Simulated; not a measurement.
# One shape, several levels: SiF2 (SMILES F[Si]F)

Wanted: a comparison of 6 runs (B2PLYP/STO-3G, BLYP/STO-3G, CAM-B3LYP/STO-3G, r2SCAN/STO-3G, wB97M-V/STO-3G, UMP2/STO-3G) of SiF2. 

The calculation is run with an electronic-structure code.

41 further runs of the same task are left out: 3 that didn't finish, 38 set aside as unsound or not needed.

**Experimental background.**

The species is the free difluorosilylene molecule, with a singlet ground state, X ¹A₁. All values are taken from reference works.

Geometry offers the most direct comparison. Microwave spectroscopy gives an equilibrium Si–F distance of 1.590 Å and an equilibrium F–Si–F angle of 100.8° [5], which correspond to the minimum of a calculated potential surface. The effective r₀ angle is 101.0° [4]. The rotational constants A₀ = 1.021, B₀ = 0.294 and C₀ = 0.228 cm⁻¹ [4] belong to the ground vibrational level, so constants computed from a static geometry differ from them by vibrational averaging.

For the gas, the symmetric stretch is given as 853 cm⁻¹ and the bend as 344 cm⁻¹ [3]. A second compilation puts the bend at 345 cm⁻¹, listed with matrix data but possibly from gas-phase work, and the symmetric and antisymmetric stretches of the matrix-isolated molecule at 851.5 and 864.6 cm⁻¹ [2]. These are observed fundamentals. Harmonic frequencies should lie above them, by roughly 10 cm⁻¹ for the stretches and less for the bend. The matrix values also contain a shift due to the host, which a calculation on the free molecule leaves out.

The electric dipole moment of the singlet is 1.23 ± 0.02 D [1].

Two excited states have r₀ structures from electronic spectroscopy. The triplet ³B₁ has a bond length of 1.586 Å and an angle of 113.1°, and the singlet ¹B₁ has 1.601 Å and 115.9° [3]. The origin T₀₀ of the triplet lies 26319.478 cm⁻¹ above the ground state [3]. It connects the lowest vibrational levels of the two states, so its counterpart is the adiabatic energy difference corrected for the change in zero-point energy, not the vertical excitation energy. The singlet A ¹B₁ is excited from the ground state at 225 nm in laser-induced fluorescence on fluorine-containing plasmas [6]. That wavelength marks a vibronic transition and is likewise no measure of the vertical energy.

The enthalpy of formation is much less settled. The values for the gas are −638 ± 6 kJ/mol at 298 K [9], −619 ± 17 kJ/mol from tensimetric work [7], −587.85 kJ/mol [8] and −582 kJ/mol from transpiration measurements [7]. The first two agree within their uncertainties. The last two are older values and carry less weight. With 56 kJ/mol between the extremes, the set can expose a gross error in a computed enthalpy but cannot rank good methods.

The first ionisation energy of 11.29 ± 0.1 eV, from retarding-potential-difference electron impact [10], is an old threshold. Later values are lower, near 10.8 eV, and it is a poor target for calculation.

Sources

[1] a printed reference work, on gas-phase electric dipole moments of inorganic molecules
[2] a printed reference work, on vibrational frequencies of triatomic metal halides
[3] a printed reference work, on spectroscopy of triatomic heavy carbene analogs
[4] a printed reference work, on rotational constants and geometry of small molecules
[5] a printed reference work, on gas-phase molecular structures of inorganic molecules
[6] a printed reference work, on laser-induced fluorescence detection of plasma species
[7] a printed reference work, on structures and heats of formation of silylenes
[8] a printed reference work, on thermochemical and exergy tables of inorganic chemicals
[9] a printed reference work, on enthalpies of formation of free radicals
[10] a printed reference work, on ionization and appearance potentials of silicon compounds

This is context; the session makes no direct comparison.

## Step 1: The structure to begin with

SiF2: 3 atoms, total charge 0, spin state singlet. As SMILES, `F[Si]F`. The F3–Si2 distance was set to 4.004 Å, away from the relaxed value. At this shape a bond of the SMILES string is far longer than usual.

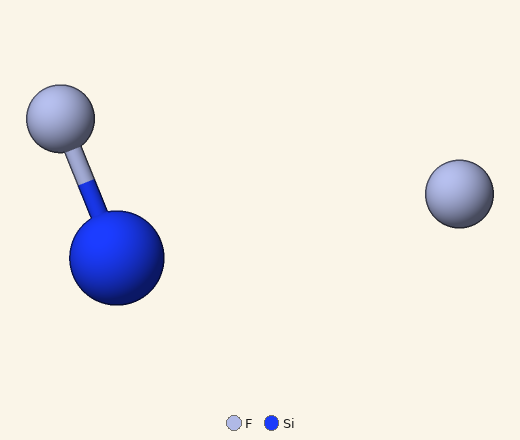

Viewed from a chosen angle; fluorine light blue, silicon blue.

## Step 2: A single-point energy at B2PLYP/STO-3G (run 1)

Input file run.yaml:

```yaml
crystal:
  periodic: [false, false, false]
  atoms:
    - symbol: F
      position_ang: [-1.368955, 2.977805, -0.416802]
    - symbol: Si
      position_ang: [-2.130155, 1.684605, -0.976302]
    - symbol: F
      position_ang: [0.428600, -1.200400, 0.100700]
basis:
  gaussian:
    orbitals: STO-3G
accuracy: high
correlation:
  frozen_orbitals: {F: 1, Si: 5}
hamiltonian:
  xc: {name: B2PLYP}
```

Launch:

```bash
$ dft run run.yaml --threads 1 --pin off --max-ram 2610MiB --events-out events.jsonl --progress --plain --runs-dir runs
```

Log:

```text
Warning: RAYON_NUM_THREADS=1 ignored (pool sized by the plan → 1); use --threads N
Functional definition: B2PLYP
  name "B2PLYP"
  parameter a = 0.53
  parameter c = 0.27
  exchange = (1 - a)*b88_x + a*exact_x
  correlation = (1 - c)*lyp_c + c*(mp2_os + mp2_ss)
298 factors; integrals over basis functions are off by at most 2.5e-8 eV
mean field evaluation 1: about -13114.8355 eV, gradient 1.9e1 eV
mean field evaluation 2: about -13114.8465 eV, gradient 1.9e1 eV
mean field evaluation 4: about -13112.2898 eV, gradient 3.6e1 eV
mean field evaluation 8: about -13121.8843 eV, gradient 2.3e0 eV
mean field evaluation 16: about -13121.9493 eV, gradient 1.6e-8 eV
mean field evaluation 32: about -13121.8467 eV, gradient 1.8e0 eV
mean field evaluation 64: about -13121.9441 eV, gradient 8.5e-2 eV
mean field evaluation 96: about -13063.9865 eV, gradient 4.7e1 eV
mean field -13121.94929066 eV, -482.2227420550 hartree, gradient 1.6e-8 eV, S^2 0.000000; 6 other end points of the search recorded, 0 dependent functions left out; unrestricted orbitals would lower it
7 core orbitals not correlated: weight in the atoms' cores, before any rotation towards them, 1.000 or more for the frozen orbitals, at most 0.000 for the correlated occupied ones
reference -13121.94930480 eV, -482.2227425747 hartree; 9, 9 occupied and 3, 3 virtual orbitals, 298 factors
second order -15.22492396 eV of doubles, -0.00000000 eV of singles
Total energy: -13126.06003427 eV, -482.3738090964 hartree
```

It took 2.7 s on 1 thread of Arm Neoverse V1, shared host; peak memory 0.093 GiB.

## Step 3: The energy at BLYP/STO-3G (run 2)

Input file job.yaml:

```yaml
crystal:
  periodic: [false, false, false]
  atoms:
    - {symbol: F, position_ang: [-1.368955, 2.977805, -0.416802]}
    - {symbol: Si, position_ang: [-2.130155, 1.684605, -0.976302]}
    - {symbol: F, position_ang: [0.428600, -1.200400, 0.100700]}
basis:
  gaussian: {orbitals: STO-3G}
hamiltonian: {xc: {name: BLYP}}
accuracy: high
```

Launch:

```bash
$ dft run job.yaml --threads 1 --pin off --max-ram 2610MiB --events-out events.jsonl --progress --plain --runs-dir runs
```

Log, shortened:

```text
Warning: RAYON_NUM_THREADS=1 ignored (pool sized by the plan → 1); use --threads N
Functional definition: BLYP
  name "BLYP"
[...]
298 factors; integrals over basis functions are off by at most 2.5e-8 eV
[...]
mean field -13132.24296216 eV, -482.6010275054 hartree, gradient 1.9e-8 eV, S^2 0.000000; 8 other end points of the search recorded, 0 dependent functions left out
reference -13132.24299210 eV, -482.6010286055 hartree; 16, 16 occupied and 3, 3 virtual orbitals, 298 factors
Total energy: -13132.24299210 eV, -482.6010286055 hartree
```

Wall time 4.5 s (1 thread of Arm Neoverse V1, shared host).

## Step 4: A single-point energy at CAM-B3LYP/STO-3G (run 3)

Input file in.yaml:

```yaml
crystal:
  periodic: [false, false, false]
  atoms:
    - {symbol: F, position_ang: [-1.368955, 2.977805, -0.416802]}
    - {symbol: Si, position_ang: [-2.130155, 1.684605, -0.976302]}
    - {symbol: F, position_ang: [0.428600, -1.200400, 0.100700]}
basis:
  gaussian:
    orbitals: STO-3G
hamiltonian:
  xc: {name: CAM-B3LYP}
accuracy: high
```

Launch:

```bash
$ dft run in.yaml --threads 1 --pin off --max-ram 2610MiB --events-out events.jsonl --progress --plain --runs-dir runs
```

Log, shortened:

```text
Warning: RAYON_NUM_THREADS=1 ignored (pool sized by the plan → 1); use --threads N
Functional definition: CAM-B3LYP
  name "CAM-B3LYP"
[...]
298 factors; integrals over basis functions are off by at most 2.5e-8 eV
133 factors; integrals over basis functions are off by at most 1.2e-9 eV
[...]
mean field -13130.03610252 eV, -482.5199269094 hartree, gradient 7.6e-9 eV, S^2 0.000000; 4 other end points of the search recorded, 0 dependent functions left out
reference -13130.03611319 eV, -482.5199273015 hartree; 16, 16 occupied and 3, 3 virtual orbitals, 298 factors
Total energy: -13130.03611319 eV, -482.5199273015 hartree
```

Run time: 1.6 s. Hardware: 1 thread of Arm Neoverse V1, shared host; peak memory 0.091 GiB.

Runs 4 to 5 aren't shown in full; the table further down has their settings and results.

## Step 5: A single-point energy at UMP2/STO-3G (run 6)

Input file job.yaml:

```yaml
basis:
  gaussian:
    orbitals: STO-3G
crystal:
  periodic: [false, false, false]
  atoms:
    - {symbol: F, position_ang: [-1.368955, 2.977805, -0.416802]}
    - {symbol: Si, position_ang: [-2.130155, 1.684605, -0.976302]}
    - {symbol: F, position_ang: [0.428600, -1.200400, 0.100700]}
magnetization:
  spin_polarized: true
correlation:
  method: mp2
  frozen_orbitals: {F: 1, Si: 5}
accuracy: high
```

Launch:

```bash
$ dft run job.yaml --threads 1 --pin off --max-ram 2610MiB --events-out events.jsonl --progress --plain --runs-dir runs
```

Log, shortened:

```text
Warning: RAYON_NUM_THREADS=1 ignored (pool sized by the plan → 1); use --threads N
Functional definition: HF
  name "HF"
[...]
298 factors; integrals over basis functions are off by at most 2.5e-8 eV
[...]
mean field -13103.76136691 eV, -481.5543481854 hartree, gradient 9.0e-9 eV, S^2 1.002481; 19 other end points of the search recorded, 0 dependent functions left out
7 core orbitals not correlated: weight in the atoms' cores, before any rotation towards them, 1.000 or more for the frozen orbitals, at most 0.000 for the correlated occupied ones
reference -13103.76136691 eV, -481.5543481854 hartree; 9, 9 occupied and 3, 3 virtual orbitals, 298 factors
second order -1.12728364 eV of doubles, -0.00000000 eV of singles
Total energy: -13104.88865055 eV, -481.5957750951 hartree
```

Wall time 1.1 s (1 thread of Arm Neoverse V1, shared host).

## Step 6: Overview of the runs

```csv
run,level,frozen core orbitals,energy (Eh),wall time
1,B2PLYP/STO-3G,7,-482.373809,2.7 s
2,BLYP/STO-3G,–,-482.601029,4.5 s
3,CAM-B3LYP/STO-3G,–,-482.519927,1.6 s
4,r2SCAN/STO-3G,–,-482.603696,17 s
5,wB97M-V/STO-3G,–,-482.646075,22 s
6,UMP2/STO-3G,7,-481.595775,1.1 s
```

## Step 7: Results

| quantity | value |
| --- | --- |
| run 6: total energy | -481.59578 Eh |
| run 6: correlation energy (7 core orbitals frozen) | -41.4 mEh |
| run 6: ⟨S²⟩ of the reference determinant | 1.002 |

**Reading.** Totals of different functionals can't be ranked against each other. In run 1 the log says that unrestricted orbitals would lower the reference, so the values rest on an unstable closed-shell determinant (other closed-shell runs at this shape may share the fault). In runs 1, 2, 3, 4, 5, 6 the basis is minimal, so the values are rough. In runs 1, 2, 3, 4, 5 a closed-shell determinant meets a far-stretched bond, which it describes badly. Spin contamination of the reference: run 6 ⟨S²⟩ = 1.00. Where it is this large, the reference is a mixture of spin states, and values that rest on it are in doubt. All runs together took 49 s, the longest 22 s.
